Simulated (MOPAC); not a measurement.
# C2H2O2 (glyoxal): PM3 (COSMO dichloromethane)

What is the vertical ionisation energy of C2H2O2 (glyoxal) at PM3 (COSMO dichloromethane)? Input form: an ASE script.

Program for the calculation: MOPAC 23.2.5.

4 further runs of the same task are left out: 1 that didn't finish, 3 set aside as unsound or not needed.

**What is known from experiment.**

The structural and thermochemical values given here for gaseous glyoxal are compiled in reference works.

Electron diffraction combined with ultraviolet spectroscopic data gives $r_g$ bond lengths of $1.526 \pm 0.003$ Å for C–C, $1.212 \pm 0.002$ Å for C=O and $1.132 \pm 0.008$ Å for C–H [1]. The accompanying angles are $121.2 \pm 0.2^\circ$ for C–C=O and $112.2 \pm 1.7^\circ$ for H–C–C [1].

Ultraviolet spectroscopy gives a C–H length $r_0$ of $1.109 \pm 0.008$ Å in the ground state $X\,^1A_g$ and $1.115 \pm 0.01$ Å in the excited state $A\,^1A_u$ [1]. The two states thus agree within their uncertainties. The ground-state $r_0$ is 0.023 Å shorter than $r_g$, and the different definitions probably account for much of this: $r_g$ is a thermal average of the internuclear distance, whereas $r_0$ is an effective length derived from ground-state rotational constants. Anharmonic stretching makes the C–H $r_g$ longer than the equilibrium distance by roughly 0.02 Å.

The standard enthalpy of formation of the gas from the elements is $-212$ kJ/mol [2]. A comparison with electronic energies requires thermal terms and the zero-point energy, which is roughly 90 kJ/mol for the molecule and is partly offset by that of the elements.

Sources

[1] a printed reference work, on structures of free polyatomic molecules
[2] a printed reference work, on standard thermodynamic properties of inorganic and organic substances

This is context; the session makes no direct comparison.

## 1. Starting point

C2H2O2 has 6 atoms, charge 0, and is taken as a singlet. As SMILES, `O=CC=O`. The coordinates come from a GFN2-xTB relaxation. This is one conformer, not always the lowest.

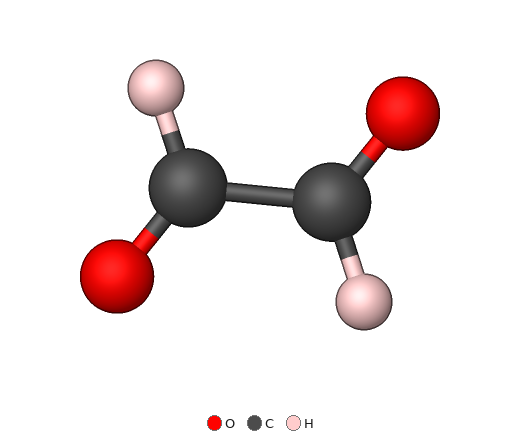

The structure, seen from a chosen angle (oxygen red, carbon dark grey, hydrogen pink).

## 2. The energy at PM3 (COSMO dichloromethane)

The input, mol.xyz:

```xyz
6

O      1.160280    -0.292310    -1.252950
C      0.524210     0.320590    -0.445230
C     -0.525050    -0.320280     0.443690
O     -1.134890     0.285280     1.277120
H      0.646420     1.404860    -0.274820
H     -0.670970    -1.398140     0.252180
```

The input, calc.py:

```python
from ase.calculators.mopac import MOPAC
from ase.io import read

atoms = read("mol.xyz")
mopac = MOPAC(label="job", method="PM3", task="1SCF GRADIENTS PL EPS=8.93 BONDS AUX(PRECISION=9) THREADS=1")
atoms.calc = mopac
energy = atoms.get_potential_energy()
print("energy / eV: %.6f" % energy)
print("forces (eV/A):")
for sym, f in zip(atoms.get_chemical_symbols(), atoms.get_forces()):
    print(f"{sym:2s} {f[0]:10.5f} {f[1]:10.5f} {f[2]:10.5f}")
print("dipole (e A):", atoms.get_dipole_moment().round(4))
homo, lumo = mopac.get_homo_lumo_levels()
print(f"HOMO {homo:.3f} eV, LUMO {lumo:.3f} eV, gap {lumo - homo:.3f} eV")
print("heat of formation (kcal/mol): %.4f" % (mopac.get_final_heat_of_formation() / 0.0433641153))
```

Launch:

```sh
$ export ASE_MOPAC_COMMAND="mopac PREFIX.mop > /dev/null 2>&1"
$ python calc.py
```

Standard output:

```text
energy / eV: -2.964176
forces (eV/A):
O     0.54495   -0.69293   -0.73679
C    -0.58583    1.46606    1.00934
C     0.55528   -1.45767   -1.00436
O    -0.51285    0.67831    0.74163
H     0.23689    0.02247   -0.24231
H    -0.23844   -0.01624    0.23249
dipole (e A): [-0.011   0.0031 -0.0117]
HOMO -10.371 eV, LUMO -0.458 eV, gap 9.913 eV
heat of formation (kcal/mol): -68.3555
```

The calculator wrote job.mop:

```
PM3 1SCF GRADIENTS PL EPS=8.93 BONDS AUX(PRECISION=9) THREADS=1 DISP RELSCF=0.0001 
Title: ASE calculation

 O  1.16028 1 -0.29231 1 -1.25295 1
 C  0.52421 1 0.32059 1 -0.44523 1
 C  -0.52505 1 -0.32028 1 0.44369 1
 O  -1.13489 1 0.28528 1 1.27712 1
 H  0.64642 1 1.40486 1 -0.27482 1
 H  -0.67097 1 -1.39814 1 0.25218 1
```

Run time: 0.88 s. Hardware: 1 thread of Arm Neoverse N1, shared host.

## 3. The doublet cation at the same level

mol.xyz is that of step 2.

The input, run.py:

```python
from ase.calculators.mopac import MOPAC
from ase.io import read

mol = read("mol.xyz")
calc = MOPAC(label="job", method="PM3", task="1SCF GRADIENTS BONDS PL EPS=8.93 AUX(PRECISION=9) THREADS=1 UHF DOUBLET", charge=1)
mol.calc = calc
epot = mol.get_potential_energy()
print(f"heat of formation: {epot:.6f} eV")
print("forces (eV/A):")
for sym, f in zip(mol.get_chemical_symbols(), mol.get_forces()):
    print(f"{sym:2s} {f[0]:10.5f} {f[1]:10.5f} {f[2]:10.5f}")
print("dipole (e A):", mol.get_dipole_moment().round(4))
```

Launch:

```sh
$ export ASE_MOPAC_COMMAND="mopac PREFIX.mop > /dev/null 2>&1"
$ python run.py
```

Standard output:

```text
heat of formation: 4.793262 eV
forces (eV/A):
O    -1.11378    1.00369    1.40423
C     2.90433   -0.04887   -2.94477
C    -2.84366    0.06610    3.02888
O     1.07720   -1.02071   -1.46663
H     0.10586    0.37236   -0.02157
H    -0.12995   -0.37258   -0.00013
dipole (e A): [-0.0237  0.0027 -0.0046]
```

The calculator wrote job.mop:

```
PM3 1SCF GRADIENTS BONDS PL EPS=8.93 AUX(PRECISION=9) THREADS=1 UHF DOUBLET DISP RELSCF=0.0001 CHARGE=1 
Title: ASE calculation

 O  1.16028 1 -0.29231 1 -1.25295 1
 C  0.52421 1 0.32059 1 -0.44523 1
 C  -0.52505 1 -0.32028 1 0.44369 1
 O  -1.13489 1 0.28528 1 1.27712 1
 H  0.64642 1 1.40486 1 -0.27482 1
 H  -0.67097 1 -1.39814 1 0.25218 1
```

Wall time 1.6 s (1 thread of Arm Neoverse N1, shared host).

## 4. Summary of results

Level: PM3 (COSMO dichloromethane).

```
                                                 quantity           value
                             singlet C2H2O2: total energy    -31.41186 Eh
                            singlet C2H2O2: dipole moment          0.08 D
                              singlet C2H2O2: HOMO energy       -10.37 eV
                              singlet C2H2O2: LUMO energy        -0.46 eV
                            singlet C2H2O2: HOMO–LUMO gap         9.91 eV
singlet C2H2O2: heat of formation at this unrelaxed shape  -68.4 kcal/mol
                 singlet C2H2O2: largest force on an atom      1.874 eV/Å
                             doublet cation: total energy    -31.12678 Eh
               doublet cation: HOMO energy (over α and β)       -13.18 eV
doublet cation: heat of formation at this unrelaxed shape  110.5 kcal/mol
                                     doublet cation: ⟨S²⟩           0.789
                 doublet cation: largest force on an atom      4.155 eV/Å
       vertical ionisation energy (to the doublet cation)        7.757 eV
```

**Reading.** Removing an electron at fixed nuclei costs 7.76 eV (179 kcal/mol). The largest force (singlet C2H2O2) is 1.87 eV/Å: the shape isn't a stationary point for this species at this level. The continuum is in equilibrium with both charges, so this lies below a true vertical value in solution, where the slow polarisation stays frozen.
